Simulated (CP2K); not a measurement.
**GFN2-xTB run of GeF2 (SMILES [F][Ge][F])**

Aim: the energy change on altering one bond length of GeF2 at GFN2-xTB, from 2 runs. 

The calculation is run with CP2K 2026.2.

7 further runs of the same task are left out: 2 that didn't finish, 5 set aside as unsound or not needed.

**Experimental background.**

Gas-phase and matrix data for the germanium difluoride molecule, GeF₂

All values here are compiled in reference works and describe the single GeF₂ molecule, not the solid difluoride. The structure is the best established part. Microwave spectroscopy of the gas gives an equilibrium Ge–F bond length of 1.7321 Å [3] and an equilibrium F–Ge–F angle of 97.17° [3] or 97.15° [4]. Being equilibrium parameters, they can be set directly beside a computed energy minimum. The electric dipole moment of the gas-phase molecule is 2.61 D [2].

The electronic origin T₀₀ of the lowest-lying ³B₁ state, measured from the ¹A₁ ground state by electronic spectroscopy of the gas, is 30582.7 cm⁻¹ [5]. It connects the vibrational ground levels of the two states and is neither a vertical excitation energy nor a difference between potential minima.

For the molecule held in a matrix, two sets of stretching wavenumbers are compiled. One places the symmetric stretch ν₁ at 692 cm⁻¹ and the antisymmetric stretch ν₃ at 663 cm⁻¹ [6]; the other has 685 and 655 cm⁻¹ [7]. The sets differ by 7 to 8 cm⁻¹, but in both the symmetric stretch is the higher of the two. The bend ν₂ is given as 263 cm⁻¹ [7], a value that may come from gas-phase work rather than from a matrix. Anharmonicity lowers the observed stretching fundamentals by roughly 1% relative to computed harmonic wavenumbers.

The enthalpy of formation of the gas from the elements at 298 K is −574 ± 20 kJ/mol [1]. An uncertainty of that size, about 0.2 eV per molecule, allows only a coarse check on computed energies.

Sources

[1] a printed reference work, on enthalpies of formation of free radicals
[2] a printed reference work, on electric dipole moments of small molecules
[3] a printed reference work, on gas-phase molecular structures, bond lengths and angles
[4] a printed reference work, on gas-phase structures of small inorganic molecules
[5] a printed reference work, on spectroscopy of triatomic heavy carbene analogs
[6] a printed reference work, on vibrational frequencies of triatomic metal halide molecules
[7] a printed reference work, on vibrational frequencies of triatomic metal halides

The runs below aren't set against these values.

### Step 1. Starting point

GeF2 has 3 atoms, charge 0, and is taken as a singlet. As SMILES, `[F][Ge][F]`. Geometry: relaxed at PBE0-D4/def2-TZVP.

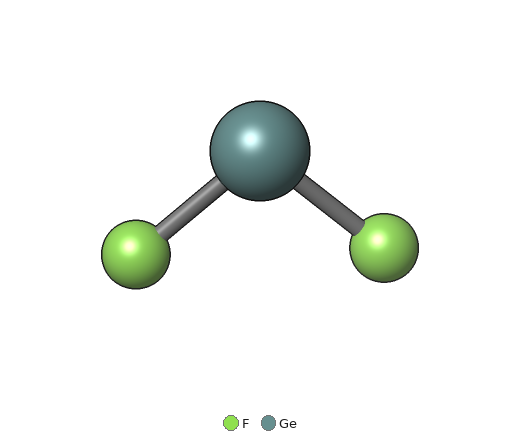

The structure, seen from a chosen angle (fluorine green, germanium teal).

### Step 2. The energy at GFN2-xTB

Input file molecule.xyz:

```xyz
3

F     -0.675900    -1.101800    -0.497500
Ge     0.637500    -0.295200     0.320200
F      0.027600     1.332100     0.164100
```

Input file molecule.inp:

```
&GLOBAL
   PROJECT_NAME molecule
   RUN_TYPE ENERGY
   PRINT_LEVEL MEDIUM
&END

&FORCE_EVAL
   METHOD QUICKSTEP
   &DFT
      &QS
         METHOD XTB
         EPS_DEFAULT 1.0E-10
         &XTB
            GFN_TYPE TBLITE
            &TBLITE
               METHOD GFN2
            &END
            CHECK_ATOMIC_CHARGES F
         &END
      &END
      &POISSON
         PERIODIC NONE
         POISSON_SOLVER ANALYTIC
      &END
      # self-consistent field
      &SCF
         SCF_GUESS ATOMIC
         EPS_SCF 1.0E-07
         MAX_SCF 150
         ADDED_MOS 4
         &DIAGONALIZATION
            ALGORITHM STANDARD
         &END
         &MIXING
            METHOD DIRECT_P_MIXING
            ALPHA 0.4
         &END
         &SMEAR ON
            METHOD FERMI_DIRAC
            ELECTRONIC_TEMPERATURE [K] 300
         &END
      &END
      &PRINT
         &MOMENTS
            PERIODIC F
            REFERENCE COM
            MAX_MOMENT 1
         &END
         &MO ON
            ENERGIES T
            OCCUPATION_NUMBERS T
            NDIGITS 6
            &EACH
               QS_SCF 0
            &END
            ADD_LAST NUMERIC
         &END
         &HIRSHFELD OFF
         &END
      &END
   &END
   # atoms, cell and kinds
   &SUBSYS
      &CELL
         ABC 17.3 18.4 16.8
         PERIODIC NONE
      &END
      &TOPOLOGY
         COORD_FILE_NAME molecule.xyz
         COORD_FILE_FORMAT XYZ
         &CENTER_COORDINATES
         &END
      &END
   &END
&END
```

Started as:

```bash
$ OMP_NUM_THREADS=1 cp2k.psmp molecule.inp > molecule.out
```

The log of the run:

```text
CP2K| version string:                                       CP2K version 2026.2
[...]
 GLOBAL| Method name                                                        CP2K
[...]
 GLOBAL| Run type                                                         ENERGY
[...]
                             - Atoms:                                          3
[...]
                             - Spherical basis functions:                     17
[...]
 Number of electrons:                                                         18
[...]
  *** SCF run converged in    14 steps ***
[...]
  Fermi energy:                                                -0.31630981976422
[...]
 TB_DIPOLE| Moment [Debye]          2.44284007      -1.04252169       1.23683799
 TB_DIPOLE| Derivative [a.u.]       0.00000000       0.00000000       0.00000000
[...]
 ENERGY| Total FORCE_EVAL ( QS ) energy [hartree]            -11.538096184151712
[...]
```

Run time: 0.26 s. Hardware: 1 thread of Arm Neoverse V1, shared host.

### Step 3. The distorted shape

Input file molecule.xyz:

```xyz
3

F     -0.872912    -1.222792    -0.620157
Ge     0.637500    -0.295200     0.320200
F      0.027600     1.332100     0.164100
```

Input file mol.inp:

```
&GLOBAL
   PROJECT mol
   RUN_TYPE ENERGY
   PRINT_LEVEL MEDIUM
&END
&FORCE_EVAL
   METHOD QS
   &DFT
      &QS
         METHOD XTB
         EPS_DEFAULT 1.0E-10
         &XTB
            GFN_TYPE TBLITE
            &TBLITE
               METHOD GFN2
            &END
            CHECK_ATOMIC_CHARGES F
         &END
      &END
      &POISSON
         PERIODIC NONE
         POISSON_SOLVER ANALYTIC
      &END
      &SCF
         SCF_GUESS ATOMIC
         EPS_SCF 1.0E-07
         MAX_SCF 150
         ADDED_MOS 4
         &DIAGONALIZATION
            ALGORITHM STANDARD
         &END
         &MIXING
            METHOD DIRECT_P_MIXING
            ALPHA 0.4
         &END
         &SMEAR ON
            METHOD FERMI_DIRAC
            ELECTRONIC_TEMPERATURE [K] 300
         &END
      &END
      &PRINT
         &MOMENTS
            PERIODIC F
            REFERENCE COM
            MAX_MOMENT 1
         &END
         &MO ON
            ENERGIES T
            OCCUPATION_NUMBERS T
            NDIGITS 6
            &EACH
               QS_SCF 0
            &END
            ADD_LAST NUMERIC
         &END
         &HIRSHFELD OFF
         &END
      &END
   &END
   &SUBSYS
      &CELL
         ABC 17.5 18.6 16.9
         PERIODIC NONE
      &END
      &TOPOLOGY
         COORD_FILE_NAME molecule.xyz
         COORD_FILE_FORMAT XYZ
         &CENTER_COORDINATES
         &END
      &END
   &END
&END
```

Started as:

```bash
$ OMP_NUM_THREADS=1 cp2k.psmp mol.inp > mol.out
```

The log of the run:

```text
CP2K| version string:                                       CP2K version 2026.2
[...]
 GLOBAL| Method name                                                        CP2K
[...]
 GLOBAL| Run type                                                         ENERGY
[...]
                             - Atoms:                                          3
[...]
                             - Spherical basis functions:                     17
[...]
 Number of electrons:                                                         18
[...]
  *** SCF run converged in    24 steps ***
[...]
  Fermi energy:                                                -0.33454011941474
[...]
 TB_DIPOLE| Moment [Debye]          3.10147520      -0.43209372       1.66989784
 TB_DIPOLE| Derivative [a.u.]       0.00000000       0.00000000       0.00000000
[...]
 ENERGY| Total FORCE_EVAL ( QS ) energy [hartree]            -11.532673558529957
[...]
```

Wall time 0.28 s (1 thread of Arm Neoverse V1, shared host).

### Step 4. Outcome

Level: GFN2-xTB.

| quantity | value |
| --- | --- |
| first shape: total energy | -11.53810 Eh |
| first shape: dipole moment (from atomic charges alone) | 2.93 D |
| first shape: HOMO energy | -12.85 eV |
| first shape: LUMO energy | -7.71 eV |
| first shape: HOMO–LUMO gap | 5.13 eV |
| first shape: dispersion energy | -2.40 kJ/mol |
| distorted shape: total energy | -11.53267 Eh |
| distorted shape: dipole moment (from atomic charges alone) | 3.55 D |
| distorted shape: HOMO energy | -12.63 eV |
| distorted shape: LUMO energy | -8.21 eV |
| distorted shape: HOMO–LUMO gap | 4.43 eV |
| distorted shape: dispersion energy | -2.42 kJ/mol |
| energy change with the F1–Ge2 bond stretched from 1.745 to 2.007 Å | 0.148 eV |

What this shows: With the F1–Ge2 bond stretched from 1.745 to 2.007 Å the energy rises by 0.15 eV (3.4 kcal/mol). The first shape isn't relaxed at this level, so the change isn't measured from a minimum. The dipole (first shape) comes from point charges on the atoms alone, without atomic dipoles, so it is partial. The dipole (distorted shape) comes from point charges on the atoms alone, without atomic dipoles, so it is partial.
